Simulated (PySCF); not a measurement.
**RbCl (SMILES [Cl][Rb]) at 6 levels**

We compute a comparison of 6 runs (B3LYP/STO-3G, PBE/STO-3G, SVWN5/STO-3G, r2SCAN/STO-3G, MP2/STO-3G, CISD/STO-3G) of RbCl. The job is set up through a Python script.

The calculation is run with PySCF 2.14.0.

8 further runs of the same task are left out: 8 set aside as unsound or not needed.

**What is known from experiment.**

These values come from reference works and describe the diatomic molecule in the gas phase. Microwave spectroscopy gives an equilibrium bond length $r_e = 2.7869\ \mathrm{\AA}$ [6]; a second compilation has the rounded figure $2.79\ \mathrm{\AA}$ [5]. The dipole moment is $10.48\ \mathrm{D}$ [5], against roughly $13\ \mathrm{D}$ for two unit point charges at this distance, the difference reflecting the mutual polarization of the ions. The electron affinity of the molecule is $0.544 \pm 0.01\ \mathrm{eV}$ [1].

For the $^{35}\mathrm{Cl}$ nucleus the quadrupole coupling is $0.774\ \mathrm{MHz}$ in magnitude [7], also compiled as $eqQ = 0.77\ \mathrm{MHz}$ [8]. This is tiny beside the coupling in a free chlorine atom, as befits a nearly closed-shell chloride ion.

The dissociation energy $D_e$ to the separated ions $\mathrm{Rb^+}$ and $\mathrm{Cl^-}$ is $4.917\ \mathrm{eV}$ [2]. Atomization to neutral Rb and Cl takes $100.5\ \mathrm{kcal/mol}$ [3], or about $4.4\ \mathrm{eV}$. The ionic limit lies higher by the ionization energy of Rb less the electron affinity of Cl, roughly $0.6\ \mathrm{eV}$, so the two energies are consistent. Both $r_e$ and $D_e$ refer to the minimum of the potential curve and can be compared with a static calculation without vibrational correction.

More doubtful is a bond dissociation energy of $444\ \mathrm{kJ/mol}$ [4], an older compiled value that lies above the usual figure of about $428\ \mathrm{kJ/mol}$.

Sources

[1] a printed reference work, on electron affinities of molecules and radicals
[2] a printed reference work, on ionic bond model for alkali halide molecules
[3] a printed reference work, on bond energies and atomization of binary compounds
[4] a printed reference work, on melting points, boiling points and bond dissociation energies
[5] a printed reference work, on dipole moments and bond data of small molecules
[6] a printed reference work, on gas-phase molecular structures of inorganic molecules
[7] a printed reference work, on nuclear quadrupole coupling in diatomic halides
[8] a printed reference work, on nuclear quadrupole coupling constants in molecules

The runs below aren't set against these values.

### Step 1. The structure to begin with

RbCl has 2 atoms, charge 0, and is taken as a singlet. As SMILES, `[Cl][Rb]`. The Cl1–Rb2 distance was set to 3.413 Å, away from the relaxed value.

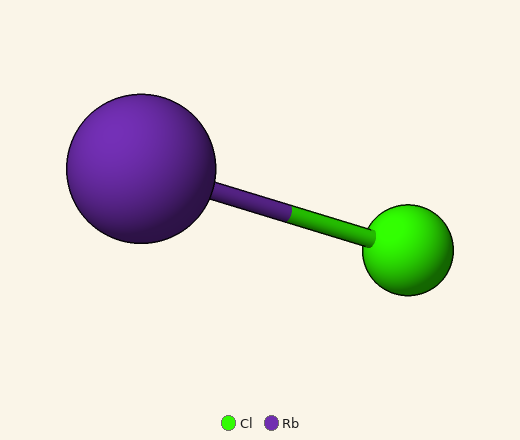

Viewed from a chosen angle; chlorine green, rubidium purple.

### Step 2. The energy at B3LYP/STO-3G (run 1)

Contents of calc.py:

```python
from pyscf import gto, dft

mol = gto.M(
    atom='Cl 0.000000 0.000000 -0.633200; Rb -0.000000 -0.000000 2.779300',
    basis='sto-3g',
    charge=0,
    max_memory=1860,
    verbose=3,
)

mf = dft.RKS(mol, xc='b3lyp')
mf.conv_tol = 1e-10
mf.grids.level = 5
mf.kernel()
if not mf.converged:
    mf = mf.newton().run(mf.mo_coeff, mf.mo_occ)

energy = mf.e_tot
print('E(%s) = %.9f' % ('B3LYP', energy))
```

Run with:

```bash
OMP_NUM_THREADS=1 python calc.py
```

Output:

```text
converged SCF energy = -3364.31952944237
E(B3LYP) = -3364.319529442
```

It took 3.6 s on 1 thread of Arm Neoverse V1, shared host; peak memory 0.2 GiB.

### Step 3. A single-point energy at PBE/STO-3G (run 2)

Contents of geometry.xyz:

```xyz
2

Cl     0.000000     0.000000    -0.633200
Rb     0.000000     0.000000     2.779300
```

Contents of run.py:

```python
from pyscf import gto, dft

mol = gto.M(
    atom='geometry.xyz',
    basis='sto-3g',
    verbose=3,
    max_memory=1860,
    spin=0,
)

calc0 = dft.RKS(mol)
calc0.xc = 'pbe'
calc0.conv_tol = 1e-10
calc0.grids.level = 5
calc0.kernel()
if not calc0.converged:
    calc0 = calc0.newton().run(calc0.mo_coeff, calc0.mo_occ)

etot = calc0.e_tot
print('E(%s) = %.9f' % ('PBE', etot))
```

Run with:

```bash
OMP_NUM_THREADS=1 python run.py
```

Output:

```text
converged SCF energy = -3363.64922095526
E(PBE) = -3363.649220955
```

Run time: 3.6 s. Hardware: 1 thread of Arm Neoverse V1, shared host; peak memory 0.2 GiB.

Runs 3 to 5 aren't shown in full; the table further down has their settings and results.

### Step 4. The energy at CISD/STO-3G (run 6)

Contents of input.py:

```python
from pyscf import gto, ci

molecule = gto.M(
    atom='Cl 0.000000 0.000000 -0.633200; Rb -0.000000 -0.000000 2.779300',
    max_memory=1860,
    basis='sto-3g',
    verbose=4,
    charge=0,
)

mf = molecule.RHF()
mf.conv_tol = 1e-10
mf.kernel()
if not mf.converged:
    mf = mf.newton().run(mf.mo_coeff, mf.mo_occ)

cisd = ci.CISD(mf, frozen=19)
cisd.kernel()
energy = cisd.e_tot
print('E(%s) = %.9f' % ('CISD', energy))
```

Run with:

```bash
OMP_NUM_THREADS=1 python input.py
```

Output:

```text
PySCF version 2.14.0

[... 52 lines left out ...]
converged SCF energy = -3362.30717696542
[... 1 line left out ...]
******** <class 'pyscf.ci.cisd.RCISD'> ********
CISD nocc = 8, nmo = 12
frozen orbitals 19
max_cycle = 50
direct = 0
conv_tol = 1e-09
max_cycle = 50
max_space = 12
lindep = 0
nroots = 1
Init t2, MP2 energy = -0.0175821435463739
RCISD converged
E(RCISD) = -3362.327450429004  E_corr = -0.02027346358413862
E(CISD) = -3362.327450429
```

Run time: 0.89 s. Hardware: 1 thread of Arm Neoverse V1, shared host; peak memory 0.12 GiB.

### Step 5. All runs side by side

```
run          level  integration grid  frozen core orbitals   energy (Eh)  dipole moment (D) of the reference  HOMO energy (eV)  LUMO energy (eV)  wall time
  1   B3LYP/STO-3G                 5                     –  -3364.319529                               12.69             -0.59              2.20      3.6 s
  2     PBE/STO-3G                 5                     –  -3363.649221                               12.08              0.41              1.78      3.6 s
  3   SVWN5/STO-3G                 5                     –  -3358.784378                               11.75              0.23              1.51      2.3 s
  4  r2SCAN/STO-3G                 5                     –  -3364.392131                               13.11              0.53              2.50      5.7 s
  5     MP2/STO-3G                 –                    19  -3362.324759                               14.82             -3.56              5.92     0.87 s
  6    CISD/STO-3G                 –                    19  -3362.327450                               14.82             -3.56              5.92     0.89 s
```

### Step 6. What came out

| quantity | value |
| --- | --- |
| run 6: total energy | -3362.32745 Eh |
| run 6: dipole moment (Hartree–Fock density) | 14.82 D |
| run 6: HOMO energy (Hartree–Fock orbitals) | -3.56 eV |
| run 6: LUMO energy (Hartree–Fock orbitals) | 5.92 eV |
| run 6: HOMO–LUMO gap (Hartree–Fock orbitals) | 9.47 eV |
| run 6: correlation energy (19 core orbitals frozen) | -20.3 mEh |

What this shows: Over runs 1, 2, 3, 4 the dipole moment (its size) runs from 11.75 D (SVWN5/STO-3G) to 13.11 D (r2SCAN/STO-3G). Over runs 1, 2, 3, 4 the HOMO–LUMO gap runs from 1.28 eV (SVWN5/STO-3G) to 2.78 eV (B3LYP/STO-3G). Totals of different functionals can't be ranked against each other. In runs 1, 2, 3, 4, 5, 6 the basis is minimal, so the values are rough. In runs 1, 2, 3, 4, 5, 6 relativity is left out where basis or elements ask for it. All runs together took 17 s, the longest 5.7 s.
